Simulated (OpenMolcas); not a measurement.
# SiH3 (silyl radical), step by step

Wanted: a single-point energy (ROHF/3-21G), then the energy (CASSCF(3,3)/3-21G), then the energy (CASPT2(3,3)/3-21G), then a single-point energy (SC-NEVPT2(3,3)/3-21G), then a single-point energy (MRCI(3,3)/3-21G) of SiH3 (silyl radical). 

Program for the calculation: OpenMolcas 26.06.

1 further run of the same task is left out (set aside as unsound or not needed).

**What is known from experiment.**

The silyl radical is a pyramid of $C_{3v}$ symmetry with three Si–H bonds and an unpaired electron in a silicon orbital of mixed 3s and 3p character; the values below are compiled ones from reference works. The 3p part of that orbital appears in ESR of the radical isolated in krypton, where the $^{29}\mathrm{Si}$ anisotropic coupling constant $B$ has a magnitude of $24$ G [5]. The isotropic $^{1}\mathrm{H}$ coupling of the matrix-trapped radical is $8.1$ G [6]. In krypton the radical rotates, and the observed $g_\perp = 2.005$ and $g_\parallel = 2.007$ [5] are motional averages, not the principal values of a fixed molecule.

The pyramid inverts through a planar form, and its umbrella mode $\nu_2$ ($A_1$) lies at $727.9\ \mathrm{cm^{-1}}$ in the gas [4]. This is an anharmonic interval in a double-well potential, so a harmonic frequency computed at the pyramidal minimum should lie above it.

For the energy of the bonds, the enthalpy of formation of the gas at $298$ K is given as $205.4 \pm 13$ kJ/mol [1] and as $200.4 \pm 2.5$ kJ/mol [2], which agree within their uncertainties. The $\mathrm{H_2Si{-}H}$ dissociation energy is listed as $268$ kJ/mol [3], which is low against the usual value of about $290$ kJ/mol and is doubtful as a benchmark. Adding an electron to the half-filled orbital releases $1.406$ eV, the electron affinity [3].

Sources

[1] a printed reference work, on heats of formation of free radicals
[2] a printed reference work, on enthalpies of formation of free radicals
[3] a printed reference work, on structure and properties of AH3 type molecules
[4] a printed reference work, on vibrational frequencies of pyramidal XH3 molecules
[5] a printed reference work, on ESR of matrix-isolated Group IV hydride radicals
[6] a printed reference work, on EPR hyperfine couplings of small inorganic radicals

The runs below aren't set against these values.

## Step 1: The system as given

The species is SiH3 (4 atoms), meant as a doublet with charge 0. As SMILES, `[SiH3]`. The Si1–H4 distance was set to 2.229 Å, away from the relaxed value. At this shape a bond of the SMILES string is far longer than usual.

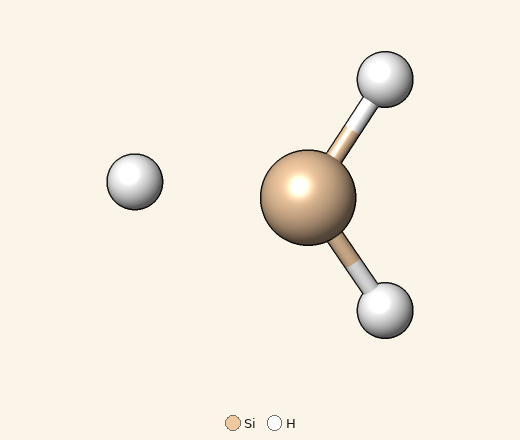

The structure, seen from a chosen angle (silicon light orange, hydrogen white).

## Step 2: The energy at ROHF/3-21G (run 1)

File step1.inp:

```
* H3Si Hartree-Fock
>>> EXPORT MOLCAS_PRINT=2

&GATEWAY
  BasLib=$CurrDir
  Coord
  4
  bohr
  Si     1.42700212    -0.79745309     0.49883101
  H      1.92847874     0.51061534     2.93266597
  H      0.44846413    -3.39535408     0.92243201
  H     -1.18842986     1.44233346    -1.92750175
  Basis=3-21G
  Group=NoSym

&SEWARD

&SCF
  UHF
  Spin=2
  Scramble=0.25
  PrOrbitals=1 1

&RASSCF
  FileOrb=$Project.UnaOrb
  Spin=2
  Nactel=1 0 0
  Inactive=8
  Ras2=1
  OutOrbitals=Canonical
  OrbListing=Nothing
```

The basis set 3-21G is read from a file made from the Basis Set Exchange's data (not shown).

Command:

```console
$ export MOLCAS_MEM=1860
$ pymolcas step1.inp > step1.log
```

Standard output:

```text
--- Start Module: gateway ---
[...]
--- Stop Module: gateway /rc=_RC_ALL_IS_WELL_ ---
[...]
      Basis functions           19
[...]
--- Start Module: scf ---
[...]
       Convergence after  16 Iterations
[...]
::    Total SCF energy                               -289.0049340311
[...]
      Total spin, S                                     0.5012474715
[...]
--- Stop Module: scf /rc=_RC_ALL_IS_WELL_ ---
--- Start Module: rasscf ---
[...]
      Number of active orbitals                  1
[...]
      Spin quantum number                      0.5
[...]
      Active orbitals                            1
[...]
      Number of CSFs                             1
[...]
      Number of root(s) required                 1
[...]
      Convergence after  7 iterations
[...]
      printout of CI-coefficients larger than  0.05 for root  1
      energy=    -289.004363
      conf/sym  1     Coeff  Weight
             1  u   1.00000 1.00000
      Natural orbitals and occupation numbers for root  1
      sym 1:   1.000000
      ************************************************************************************************************************
      *                                                    Final results                                                     *
[...]
::    RASSCF root number  1 Total energy:   -289.00436346
[...]
      Total electronic charge=   17.000000
      Total            charge=   -0.000000
[...]
      Dipole Moment (debye):
      Origin of the operator (angstrom)=    0.7019   -0.4057    0.2714
                   X=  8.9936E-01               Y= -6.5429E-01               Z=  6.0913E-01           Total=  1.2681E+00
      Quadrupole Moment (debye*angstrom):
[...]
--- Stop Module: rasscf /rc=_RC_ALL_IS_WELL_ ---
[...]
```

It took 1.4 s on 1 thread of Intel Xeon 6975P-C (Granite Rapids), shared host; peak memory 0.37 GiB.

## Step 3: A single-point energy at CASSCF(3,3)/3-21G (run 2)

File step2.inp:

```
&GATEWAY
BasLib = $CurrDir
Coord
4
bohr
Si     1.42700212    -0.79745309     0.49883101
H      1.92847874     0.51061534     2.93266597
H      0.44846413    -3.39535408     0.92243201
H     -1.18842986     1.44233346    -1.92750175
Basis = 3-21G
Group = NoSym
&SEWARD
&RASSCF
FileOrb = $CurrDir/step1.RasOrb
Spin = 2
Nactel = 3 0 0
Inactive = 7
Ras2 = 3
OrbListing = Nothing
```

The basis set 3-21G is read from a file made from the Basis Set Exchange's data (not shown).

Command:

```console
$ export MOLCAS_MEM=1860
$ pymolcas step2.inp > step2.log
```

Standard output:

```text
--- Start Module: gateway ---
[...]
--- Stop Module: gateway /rc=_RC_ALL_IS_WELL_ ---
--- Start Module: seward ---
[...]
      Basis functions           19
--- Stop Module: seward /rc=_RC_ALL_IS_WELL_ ---
--- Start Module: rasscf ---
[...]
      Number of active orbitals                  3
[...]
      Spin quantum number                      0.5
[...]
      Active orbitals                            3
[...]
      Number of CSFs                             8
[...]
      Number of root(s) required                 1
[...]
      Convergence after 11 iterations
[...]
      printout of CI-coefficients larger than  0.05 for root  1
      energy=    -289.038890
      conf/sym  111     Coeff  Weight
             1  2u0   0.96567 0.93251
             5  02u   0.09110 0.00830
             7  u02  -0.08104 0.00657
             8  0u2   0.22597 0.05106
      Natural orbitals and occupation numbers for root  1
      sym 1:   1.873506   1.001639   0.124855
      ************************************************************************************************************************
      *                                                    Final results                                                     *
[...]
::    RASSCF root number  1 Total energy:   -289.03889047
[...]
      Total electronic charge=   17.000000
      Total            charge=   -0.000000
[...]
      Dipole Moment (debye):
      Origin of the operator (angstrom)=    0.7019   -0.4057    0.2714
                   X=  5.3611E-01               Y= -3.1565E-01               Z=  2.1858E-01           Total=  6.5942E-01
      Quadrupole Moment (debye*angstrom):
[...]
--- Stop Module: rasscf /rc=_RC_ALL_IS_WELL_ ---
[...]
```

Wall time 1.1 s (1 thread of Intel Xeon 6975P-C (Granite Rapids), shared host); peak memory 0.37 GiB.

## Step 4: The energy at CASPT2(3,3)/3-21G (run 3)

File step3.input:

```
* H3Si CASPT2

&gateway
  baslib
  $CurrDir
  coord
  4
  bohr
  Si     1.42700212    -0.79745309     0.49883101
  H      1.92847874     0.51061534     2.93266597
  H      0.44846413    -3.39535408     0.92243201
  H     -1.18842986     1.44233346    -1.92750175
  basis
  3-21G
  group
  NoSym

&seward

&rasscf
  fileorb
  $CurrDir/step2.RasOrb
  spin
  2
  nactel
  3 0 0
  inactive
  7
  ras2
  3
  orblisting
  Nothing

&caspt2
  imaginary
  0.1
  frozen
  5
```

The basis set 3-21G is read from a file made from the Basis Set Exchange's data (not shown).

Command:

```console
$ export MOLCAS_MEM=1860
$ pymolcas step3.input > step3.log
```

Standard output:

```text
--- Start Module: gateway ---
[...]
--- Stop Module: gateway /rc=_RC_ALL_IS_WELL_ ---
[...]
      Basis functions           19
[...]
--- Start Module: rasscf ---
[...]
      Number of active orbitals                  3
[...]
      Spin quantum number                      0.5
[...]
      Active orbitals                            3
[...]
      Number of CSFs                             8
[...]
      Number of root(s) required                 1
[...]
      Convergence after  4 iterations
[...]
      printout of CI-coefficients larger than  0.05 for root  1
      energy=    -289.038890
      conf/sym  111     Coeff  Weight
             1  2u0   0.96567 0.93251
             5  02u   0.09110 0.00830
             7  u02  -0.08104 0.00657
             8  0u2   0.22597 0.05106
      Natural orbitals and occupation numbers for root  1
      sym 1:   1.873507   1.001639   0.124855
      ************************************************************************************************************************
      *                                                    Final results                                                     *
[...]
::    RASSCF root number  1 Total energy:   -289.03889047
[...]
      Total electronic charge=   17.000000
      Total            charge=   -0.000000
[...]
      Dipole Moment (debye):
      Origin of the operator (angstrom)=    0.7019   -0.4057    0.2714
                   X=  5.3612E-01               Y= -3.1566E-01               Z=  2.1859E-01           Total=  6.5943E-01
      Quadrupole Moment (debye*angstrom):
[...]
--- Stop Module: rasscf /rc=_RC_ALL_IS_WELL_ ---
--- Start Module: caspt2 ---
[...]
      E2 (Variational):          -0.0390566484
      Total energy:            -289.0779471210
[...]
      Reference weight:           0.98004
[...]
::    CASPT2 Root  1     Total energy:   -289.07794712
[...]
```

It took 1.1 s on 1 thread of Intel Xeon 6975P-C (Granite Rapids), shared host; peak memory 0.37 GiB.

## Step 5: A single-point energy at SC-NEVPT2(3,3)/3-21G (run 4)

File step4.input:

```
>>> EXPORT MOLCAS_PRINT=2

&GATEWAY
 BASLIB=$CurrDir
 COORD
 4
 bohr
 Si     1.42700212    -0.79745309     0.49883101
 H      1.92847874     0.51061534     2.93266597
 H      0.44846413    -3.39535408     0.92243201
 H     -1.18842986     1.44233346    -1.92750175
 BASIS=3-21G
 GROUP=NoSym

&SEWARD

&RASSCF
 FILEORB=$CurrDir/step2.RasOrb
 SPIN=2
 NACTEL=3 0 0
 INACTIVE=7
 RAS2=3
 ORBLISTING=Nothing

&CASPT2
 SC-NEVPT2
 FROZEN=5
```

The basis set 3-21G is read from a file made from the Basis Set Exchange's data (not shown).

Command:

```console
$ export MOLCAS_MEM=1860
$ pymolcas step4.input > step4.log
```

Standard output:

```text
--- Start Module: gateway ---
[...]
--- Stop Module: gateway /rc=_RC_ALL_IS_WELL_ ---
[...]
      Basis functions           19
[...]
--- Start Module: rasscf ---
[...]
      Number of active orbitals                  3
[...]
      Spin quantum number                      0.5
[...]
      Active orbitals                            3
[...]
      Number of CSFs                             8
[...]
      Number of root(s) required                 1
[...]
      Convergence after  4 iterations
[...]
      printout of CI-coefficients larger than  0.05 for root  1
      energy=    -289.038890
      conf/sym  111     Coeff  Weight
             1  2u0   0.96567 0.93251
             5  02u   0.09110 0.00830
             7  u02  -0.08104 0.00657
             8  0u2   0.22597 0.05106
      Natural orbitals and occupation numbers for root  1
      sym 1:   1.873507   1.001639   0.124855
      ************************************************************************************************************************
      *                                                    Final results                                                     *
[...]
::    RASSCF root number  1 Total energy:   -289.03889047
[...]
      Total electronic charge=   17.000000
      Total            charge=   -0.000000
[...]
      Dipole Moment (debye):
      Origin of the operator (angstrom)=    0.7019   -0.4057    0.2714
                   X=  5.3612E-01               Y= -3.1566E-01               Z=  2.1859E-01           Total=  6.5943E-01
      Quadrupole Moment (debye*angstrom):
[...]
--- Stop Module: rasscf /rc=_RC_ALL_IS_WELL_ ---
[...]
      E2 (Variational):          -0.0386348067
[...]
      E2 (Variational):          -0.0385755586
      Total energy:            -289.0774660312
[...]
      Reference weight:           0.98028
[...]
::    SC-NEVPT2 Root  1     Total energy:   -289.07746603
[...]
```

It took 1.1 s on 1 thread of Intel Xeon 6975P-C (Granite Rapids), shared host; peak memory 0.37 GiB.

## Step 6: A single-point energy at MRCI(3,3)/3-21G (run 5)

File step5.inp:

```
* H3Si MRCI
&GATEWAY
BasLib
$CurrDir
Coord
4
bohr
Si     1.42700212    -0.79745309     0.49883101
H      1.92847874     0.51061534     2.93266597
H      0.44846413    -3.39535408     0.92243201
H     -1.18842986     1.44233346    -1.92750175
Basis
3-21G
Group
NoSym
&SEWARD
&RASSCF
FileOrb
$CurrDir/step2.RasOrb
Spin
2
Nactel
3 0 0
Inactive
7
Ras2
3
OrbListing
Nothing
&MOTRA
LumOrb
Frozen
5
&GUGA
Electrons
7
Spin
2
Inactive
2
Active
3
CIAll
1
&MRCI
SDCI
```

The basis set 3-21G is read from a file made from the Basis Set Exchange's data (not shown).

Command:

```console
$ export MOLCAS_MEM=1860
$ pymolcas step5.inp > step5.log
```

Standard output:

```text
--- Start Module: gateway ---
[...]
      Basis functions           19
[...]
      Number of active orbitals                  3
[...]
      Spin quantum number                      0.5
[...]
      Active orbitals                            3
[...]
      Number of CSFs                             8
[...]
      Number of root(s) required                 1
[...]
      Convergence after  4 iterations
[...]
      printout of CI-coefficients larger than  0.05 for root  1
      energy=    -289.038890
      conf/sym  111     Coeff  Weight
             1  2u0   0.96567 0.93251
             5  02u   0.09110 0.00830
             7  u02  -0.08104 0.00657
             8  0u2   0.22597 0.05106
      Natural orbitals and occupation numbers for root  1
      sym 1:   1.873507   1.001639   0.124855
      ************************************************************************************************************************
      *                                                    Final results                                                     *
[...]
::    RASSCF root number  1 Total energy:   -289.03889047
[...]
      Dipole Moment (debye):
      Origin of the operator (angstrom)=    0.7019   -0.4057    0.2714
                   X=  5.3612E-01               Y= -3.1566E-01               Z=  2.1859E-01           Total=  6.5943E-01
      Quadrupole Moment (debye*angstrom):
[...]
--- Start Module: guga ---
[...]
       (But an ACPF correction will be computed)
       USE THE DEFAULT ACPF G-VALUE GFAC=  0.28571428571428570
[...]
                      CI ENERGY:  -289.09228201
[...]
                ACPF CORRECTION:    -0.00158174
[...]
      Total electronic charge=   17.000000
      Total            charge=   -0.000000
[...]
     ACPF CORRECTION:     -0.00158174
[...]
  CI State   1     Total energy:   -289.09228201     QDav:     -0.00224099     QACPF:     -0.00158174
[...]
```

It took 1.2 s on 1 thread of Intel Xeon 6975P-C (Granite Rapids), shared host; peak memory 0.37 GiB.

## Step 7: Results

| quantity | value |
| --- | --- |
| run 1, ROHF/3-21G: total energy | -289.00436 Eh |
| run 1, ROHF/3-21G: dipole moment | 1.27 D |
| run 2, CASSCF(3,3)/3-21G: total energy | -289.03889 Eh |
| run 2, CASSCF(3,3)/3-21G: dipole moment (CASSCF density) | 0.66 D |
| run 3, CASPT2(3,3)/3-21G: total energy | -289.07795 Eh |
| run 3, CASPT2(3,3)/3-21G: dipole moment (CASSCF density) | 0.66 D |
| run 4, SC-NEVPT2(3,3)/3-21G: total energy | -289.07747 Eh |
| run 4, SC-NEVPT2(3,3)/3-21G: dipole moment (CASSCF density) | 0.66 D |
| run 5, MRCI(3,3)/3-21G: total energy | -289.09228 Eh |
| run 5, MRCI(3,3)/3-21G: dipole moment (CASSCF density) | 0.66 D |

**Reading.** Mulliken charges (run 1, ROHF/3-21G) run from -0.16 on H2 to +0.42 on Si1. Mulliken charges (run 2, CASSCF(3,3)/3-21G) run from -0.16 on H2 to +0.37 on Si1. Mulliken charges (run 4, SC-NEVPT2(3,3)/3-21G) of the CASSCF density run from -0.16 on H2 to +0.37 on Si1; they depend strongly on the basis. Mulliken charges (run 5, MRCI(3,3)/3-21G) of the CASSCF density run from -0.16 on H2 to +0.37 on Si1; they depend strongly on the basis.
